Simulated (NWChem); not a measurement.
**One shape, several levels: GeH3Cl (chlorogermane)**

Wanted: a comparison of 3 runs (MP2/def2-TZVP, CCSD/def2-TZVP, CCSD(T)/def2-TZVP) of GeH3Cl (chlorogermane). 

The results are computed with NWChem 7.3.0.

**What is known from experiment.**

The values here refer to the free GeH₃Cl molecule, a symmetric top of C₃ᵥ symmetry, and all are compiled values from reference works. The Ge–Cl bond length is 2.150 Å, from infrared and microwave spectroscopy of the gas [3]. The total electric dipole moment in the gas phase is 2.13 ± 0.02 D [2].

Vibrational spectroscopy of the gas gives all six fundamentals, three of species a₁ and three doubly degenerate ones of species e. The Ge–H stretches lie at 2121 cm⁻¹ (ν₁, a₁) and 2129.1 cm⁻¹ (ν₄, e) [1]. The GeH₃ deformations follow at 848 cm⁻¹ (ν₂, a₁) and 874.7 cm⁻¹ (ν₅, e), and the GeH₃ rock at 603.9 cm⁻¹ (ν₆, e) [1]. The lowest fundamental, mainly the Ge–Cl stretch, is at 423 cm⁻¹ (ν₃, a₁) [1]. The two Ge–H stretches are thus only about 8 cm⁻¹ apart, with the degenerate one higher, while the two deformations differ by about 27 cm⁻¹ in the same order.

These are observed fundamentals, and anharmonicity places the two Ge–H stretches some tens of cm⁻¹ below the corresponding harmonic frequencies, with much smaller effects expected for the Ge–Cl stretch. The compiled values suit a general check of a calculation better than a fine test.

Sources

[1] a printed reference work, on vibrational frequencies of small polyatomic molecules
[2] a printed reference work, on gas-phase electric dipole moments of inorganic molecules
[3] a printed reference work, on gas-phase molecular structures, bond lengths and angles

This is context; the session makes no direct comparison.

## 1. The system as given

GeH3Cl: 5 atoms, total charge 0, spin state singlet. As SMILES, `[Cl][GeH3]`. The coordinates come from a PBE0-D4/def2-TZVP relaxation.

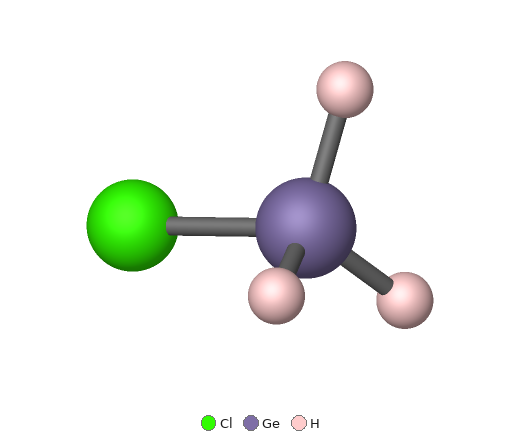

Viewed from a chosen angle; chlorine green, germanium purple, hydrogen pink.

## 2. Energy and forces at MP2/def2-TZVP (run 1)

nw.nw reads:

```
start nw
title "ClGeH3"
memory stack 880 mb heap 220 mb global 1100 mb
charge 0
geometry units au noautosym nocenter noautoz
  Cl    -3.54474826    -0.04743213     1.21188136
  Ge     0.30575769    -0.02626719    -0.11451740
  H      0.30311207     1.24003828    -2.71761514
  H      1.16974047    -2.78488939    -0.26569549
  H      1.86043537     1.47946658     1.80790098
end
basis spherical bse
  * library def2-TZVP
end
scf
  thresh 1e-08
  maxiter 80
  noprint "final vectors analysis"
end
mp2
  freeze core 14
  tight
end
task mp2 gradient
```

Run with:

```bash
$ nwchem nw.nw > nw.out
```

Log:

```text
[...]
  functions       =   103
[...]
  wavefunction    = RHF
[...]
         Total SCF energy =  -2536.662359421932
      One-electron energy =  -3884.020457429947
      Two-electron energy =   1170.964275853639
 Nuclear repulsion energy =    176.393822154376
        Time for solution =     30.6s
[...]
          Total MP2 energy         -2537.102455865091
[...]
                         mp2 ENERGY GRADIENTS
    atom               coordinates                        gradient
                 x          y          z           x          y          z
   1 Cl     -3.544748  -0.047432   1.211881   -0.001283  -0.000006   0.000445
   2 Ge      0.305758  -0.026267  -0.114517   -0.001541  -0.000024   0.000514
   3 H       0.303112   1.240038  -2.717615   -0.000061   0.001573  -0.003211
   4 H       1.169740  -2.784889  -0.265695    0.001011  -0.003414  -0.000163
   5 H       1.860435   1.479467   1.807901    0.001874   0.001872   0.002414
[...]
```

It took 76 s on 1 thread of Intel Xeon 6975P-C (Granite Rapids), shared host; peak memory 0.36 GiB.

## 3. A single-point energy at CCSD/def2-TZVP (run 2)

work.nw reads:

```
start work
memory stack 880 mb heap 220 mb global 1100 mb

geometry units angstrom noautosym nocenter noautoz
Cl      -1.875800      -0.025100       0.641300
Ge       0.161800      -0.013900      -0.060600
H        0.160400       0.656200      -1.438100
H        0.619000      -1.473700      -0.140600
H        0.984500       0.782900       0.956700
end

basis spherical bse
* library def2-TZVP
end

scf
thresh 1e-08
maxiter 80
end

ccsd
freeze core 14
maxiter 60
end

task ccsd energy
```

Run with:

```bash
$ nwchem work.nw > work.out
```

Log:

```text
[...]
  functions       =   103
[...]
  wavefunction    = RHF
[...]
         Total SCF energy =  -2536.662359422025
      One-electron energy =  -3884.020482876456
      Two-electron energy =   1170.964288756815
 Nuclear repulsion energy =    176.393834697617
        Time for solution =     30.3s
[...]
 Total MP2 energy:          -2537.102455867513072
[...]
             energy      energy      error      ampl     ampl      Block
                                                time     time      time
[...]
 Total CCSD energy:          -2537.133248718800132
[...]
```

Wall time 2.4 min (1 thread of Intel Xeon 6975P-C (Granite Rapids), shared host); peak memory 0.24 GiB.

## 4. A single-point energy at CCSD(T)/def2-TZVP (run 3)

input.nw reads:

```
start input
title "ClGeH3 ccsd(t)"
memory 2200 mb

geometry noautosym nocenter noautoz
  Cl   -1.875800   -0.025100    0.641300
  Ge    0.161800   -0.013900   -0.060600
  H     0.160400    0.656200   -1.438100
  H     0.619000   -1.473700   -0.140600
  H     0.984500    0.782900    0.956700
end

basis spherical bse
  * library def2-TZVP
end

scf
  thresh 1e-08
  maxiter 80
end

ccsd
  freeze core 14
  maxiter 60
end

task ccsd(t) energy
```

Run with:

```bash
$ nwchem input.nw > input.out
```

Log:

```text
[...]
  functions       =   103
[...]
  wavefunction    = RHF
[...]
         Total SCF energy =  -2536.662359422025
      One-electron energy =  -3884.020482876456
      Two-electron energy =   1170.964288756815
 Nuclear repulsion energy =    176.393834697617
        Time for solution =     32.9s
[...]
 Total MP2 energy:          -2537.102455867513072
[...]
             energy      energy      error      ampl     ampl      Block
                                                time     time      time
[...]
 Total CCSD energy:          -2537.133248718800132
[...]
 Total CCSD+T(CCSD) energy:          -2537.151054988407850
[...]
 Total CCSD(T) energy:               -2537.150118049312823
[...]
```

It took 2.8 min on 1 thread of Intel Xeon 6975P-C (Granite Rapids), shared host; peak memory 0.32 GiB.

## 5. The series

```tsv
run	level	task	module	energy (Eh)	correlation energy (mEh)	wall time
1	MP2/def2-TZVP	gradient	mp2	-2537.102456	-440.1	76 s
2	CCSD/def2-TZVP	energy	ccsd	-2537.133249	-470.9	2.4 min
3	CCSD(T)/def2-TZVP	energy	ccsd(t)	-2537.150118	-487.8	2.8 min
```

## 6. What came out

```
                                           quantity           value
                                run 3: total energy  -2537.15012 Eh
         run 3: HOMO energy (Hartree–Fock orbitals)       -12.06 eV
         run 3: LUMO energy (Hartree–Fock orbitals)         3.08 eV
       run 3: HOMO–LUMO gap (Hartree–Fock orbitals)        15.13 eV
run 3: correlation energy (14 core orbitals frozen)      -487.8 mEh
                              run 3: (T) correction      -16.87 mEh
```

All runs together took 6.5 min, the longest 2.8 min.
